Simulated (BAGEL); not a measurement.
# HF/6-311+G(d,p) (density fitting with cc-pvqz-jkfit) run of AlCl3 (aluminium trichloride (monomer))

Aim: the energy change on altering one bond length of AlCl3 (aluminium trichloride (monomer)) at HF/6-311+G** (density fitting with cc-pvqz-jkfit), from 2 runs. 

The calculation is run with BAGEL 1.2.2.

2 further runs of the same task are left out: 2 set aside as unsound or not needed.

**Experimental background.**

The AlCl₃ monomer is a planar molecule of D₃h symmetry, in which three equivalent polar Al–Cl bonds surround an aluminium atom that is short of an electron pair and therefore readily forms the chlorine-bridged dimer Al₂Cl₆.

For the length of these bonds, one reference work gives 2.063 Å from gas electron diffraction [5] and another gives 206.8 pm (2.068 Å) [4], a difference of 0.005 Å. The electron-diffraction distance is averaged over thermal vibration and so exceeds the equilibrium distance of a static calculation, by roughly 0.01 Å.

The valence orbitals appear in the gas-phase photoelectron spectrum, for which a reference work lists six bands. The first four, at 12.01, 12.47, 12.73 and 13.33 eV, are assigned to chlorine π orbitals, and the last two, at 14.04 and 15.97 eV, to σ-bonding orbitals [3]. This count matches the symmetry: in D₃h the six chlorine π orbitals form four levels, two of them doubly degenerate, and the three σ-bonding orbitals form two levels, one of them doubly degenerate. The π bands span 1.32 eV, and the two σ bands lie 1.93 eV apart.

The enthalpy of formation of the gaseous monomer from the elements is given in compilations as −584.50 kJ/mol [1] and −583.2 kJ/mol [2], which differ by 1.3 kJ/mol. Both refer to one mole of AlCl₃ units as separate molecules, so the energy released on dimerisation is not included.

Sources

[1] a printed reference work, on thermochemical data of aluminium and boron compounds
[2] a printed reference work, on standard thermodynamic data of inorganic compounds
[3] a printed reference work, on photoelectron spectra of gaseous metal halides and oxides
[4] a printed reference work, on bond lengths and angles of period 3 molecules
[5] a printed reference work, on gas-phase structures of small inorganic molecules

This is context; the session makes no direct comparison.

**1. Starting point**

The species is AlCl3 (4 atoms), meant as a singlet with charge 0. As SMILES, `Cl[Al](Cl)Cl`. The coordinates come from a PBE0-D4/def2-TZVP relaxation.

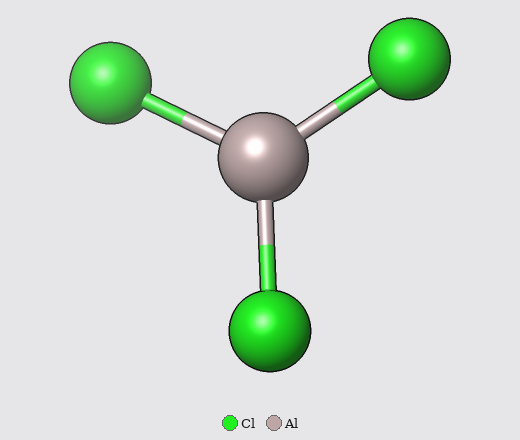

Viewed from a chosen angle; chlorine green, aluminium light grey.

**2. The energy at HF/6-311+G(d,p) (density fitting with cc-pvqz-jkfit)**

The input, calc.json:

```json
{ "bagel" : [

{
  "title" : "molecule",
  "basis" : "6-311+gss.json",
  "df_basis" : "cc-pvqz-jkfit",
  "angstrom" : true,
  "geometry" : [
    { "atom" : "Cl", "xyz" : [      -1.135050,      -0.108440,       1.726210 ] },
    { "atom" : "Al", "xyz" : [       0.000010,       0.000000,      -0.000020 ] },
    { "atom" : "Cl", "xyz" : [       1.741960,      -1.104030,      -0.163630 ] },
    { "atom" : "Cl", "xyz" : [      -0.606920,       1.212480,      -1.562570 ] }
  ]
},

{
  "title" : "hf",
  "charge" : 0
},

{
  "title" : "print",
  "file" : "orbitals.molden",
  "orbitals" : true
}

]}
```

The basis set 6-311+G** is read from a file made from the Basis Set Exchange's data (not shown).

The run is started by

```
$ BAGEL_NUM_THREADS=1 BAGEL calc.json > calc.out
```

The log of the run:

```text
* using 1 threads per process

  ===============================================================
  ===============================================================

  *** Geometry ***

  { "atom" : "Cl", "xyz" : [     -2.144934,     -0.204922,      3.262064 ] },
  { "atom" : "Al", "xyz" : [      0.000019,      0.000000,     -0.000038 ] },
  { "atom" : "Cl", "xyz" : [      3.291827,     -2.086314,     -0.309216 ] },
  { "atom" : "Cl", "xyz" : [     -1.146913,      2.291255,     -2.952829 ] },

  Number of auxiliary basis functions:      592

  Since a DF basis is specified, we compute 2- and 3-index integrals:
    o Being stored without compression. Storage requirement is 0.068 GB

  Number of basis functions:      120
  Number of electrons      :       64

    * METHOD: MOLECULE                             0.51

  *** RHF ***

  === Nuclear Repulsion ===
   297.6239892621

      * DIIS with orbital gradients will be used.

  === RHF iteration (6-311+gss.json) ===
      0      -1620.56875139          0.01042802           0.26
      1      -1620.65786185          0.00468351           0.23
      2      -1620.67123599          0.00073002           0.25
      3      -1620.67183206          0.00018471           0.28
      4      -1620.67186407          0.00002658           0.28
      5      -1620.67186497          0.00000573           0.23
      6      -1620.67186502          0.00000080           0.21
      7      -1620.67186502          0.00000018           0.20
      8      -1620.67186502          0.00000005           0.20
      9      -1620.67186502          0.00000001           0.20
     10      -1620.67186502          0.00000000           0.20
    * SCF iteration converged.

    * Permanent dipole moment:
           (   -0.000027,     0.000007,     0.000049) a.u.

    * METHOD: HF                                   2.99

    * METHOD: PRINT                                0.07

  ===============================================================
```

Wall time 4.2 s (1 thread of AMD EPYC 7R43 (Zen 3), shared host); peak memory 0.2 GiB.

**3. The distorted shape**

calc.json: that of step 2 with these lines changed.

```diff
@@ -8,3 +8,3 @@
   "geometry" : [
-    { "atom" : "Cl", "xyz" : [      -1.135050,      -0.108440,       1.726210 ] },
+    { "atom" : "Cl", "xyz" : [      -1.305289,      -0.124704,       1.985115 ] },
     { "atom" : "Al", "xyz" : [       0.000010,       0.000000,      -0.000020 ] },
@@ -16,4 +16,3 @@
 {
-  "title" : "hf",
-  "charge" : 0
+  "title" : "hf"
 },
```

The basis set 6-311+G** is read from a file made from the Basis Set Exchange's data (not shown).

The run is started by

```
$ BAGEL_NUM_THREADS=1 BAGEL calc.json > calc.out
```

The log of the run:

```text
* using 1 threads per process

  ===============================================================
  ===============================================================

  *** Geometry ***

  { "atom" : "Cl", "xyz" : [     -2.466639,     -0.235656,      3.751324 ] },
  { "atom" : "Al", "xyz" : [      0.000019,      0.000000,     -0.000038 ] },
  { "atom" : "Cl", "xyz" : [      3.291827,     -2.086314,     -0.309216 ] },
  { "atom" : "Cl", "xyz" : [     -1.146913,      2.291255,     -2.952829 ] },

  Number of auxiliary basis functions:      592

  Since a DF basis is specified, we compute 2- and 3-index integrals:
    o Being stored without compression. Storage requirement is 0.068 GB

  Number of basis functions:      120
  Number of electrons      :       64

    * METHOD: MOLECULE                             0.41

  *** RHF ***

  === Nuclear Repulsion ===
   284.2324219286

      * DIIS with orbital gradients will be used.

  === RHF iteration (6-311+gss.json) ===
      0      -1620.53473640          0.01112550           0.25
      1      -1620.63118988          0.00533018           0.19
      2      -1620.64945936          0.00074856           0.19
      3      -1620.65015712          0.00018811           0.19
      4      -1620.65019605          0.00003216           0.18
      5      -1620.65019767          0.00000902           0.19
      6      -1620.65019783          0.00000226           0.22
      7      -1620.65019784          0.00000085           0.21
      8      -1620.65019784          0.00000022           0.19
      9      -1620.65019784          0.00000005           0.19
     10      -1620.65019784          0.00000002           0.20
     11      -1620.65019784          0.00000000           0.18
    * SCF iteration converged.

    * Permanent dipole moment:
           (   -0.343512,    -0.032809,     0.522432) a.u.

    * METHOD: HF                                   2.71

    * METHOD: PRINT                                0.06

  ===============================================================
```

It took 3.9 s on 1 thread of AMD EPYC 7R43 (Zen 3), shared host; peak memory 0.21 GiB.

**4. Outcome**

At HF/6-311+G** (density fitting with cc-pvqz-jkfit):

| quantity | value |
| --- | --- |
| first shape: total energy | -1620.67187 Eh |
| first shape: dipole moment | 0.00 D |
| first shape: HOMO energy | -12.75 eV |
| first shape: LUMO energy | 0.69 eV |
| first shape: HOMO–LUMO gap | 13.44 eV |
| distorted shape: total energy | -1620.65020 Eh |
| distorted shape: dipole moment | 1.59 D |
| distorted shape: HOMO energy | -12.45 eV |
| distorted shape: LUMO energy | 0.32 eV |
| distorted shape: HOMO–LUMO gap | 12.77 eV |
| energy change with the Cl1–Al2 bond stretched from 2.069 to 2.379 Å | 0.590 eV |

In words: With the Cl1–Al2 bond stretched from 2.069 to 2.379 Å the energy rises by 0.59 eV (56.9 kJ/mol). The first shape isn't relaxed at this level, so the change isn't measured from a minimum.
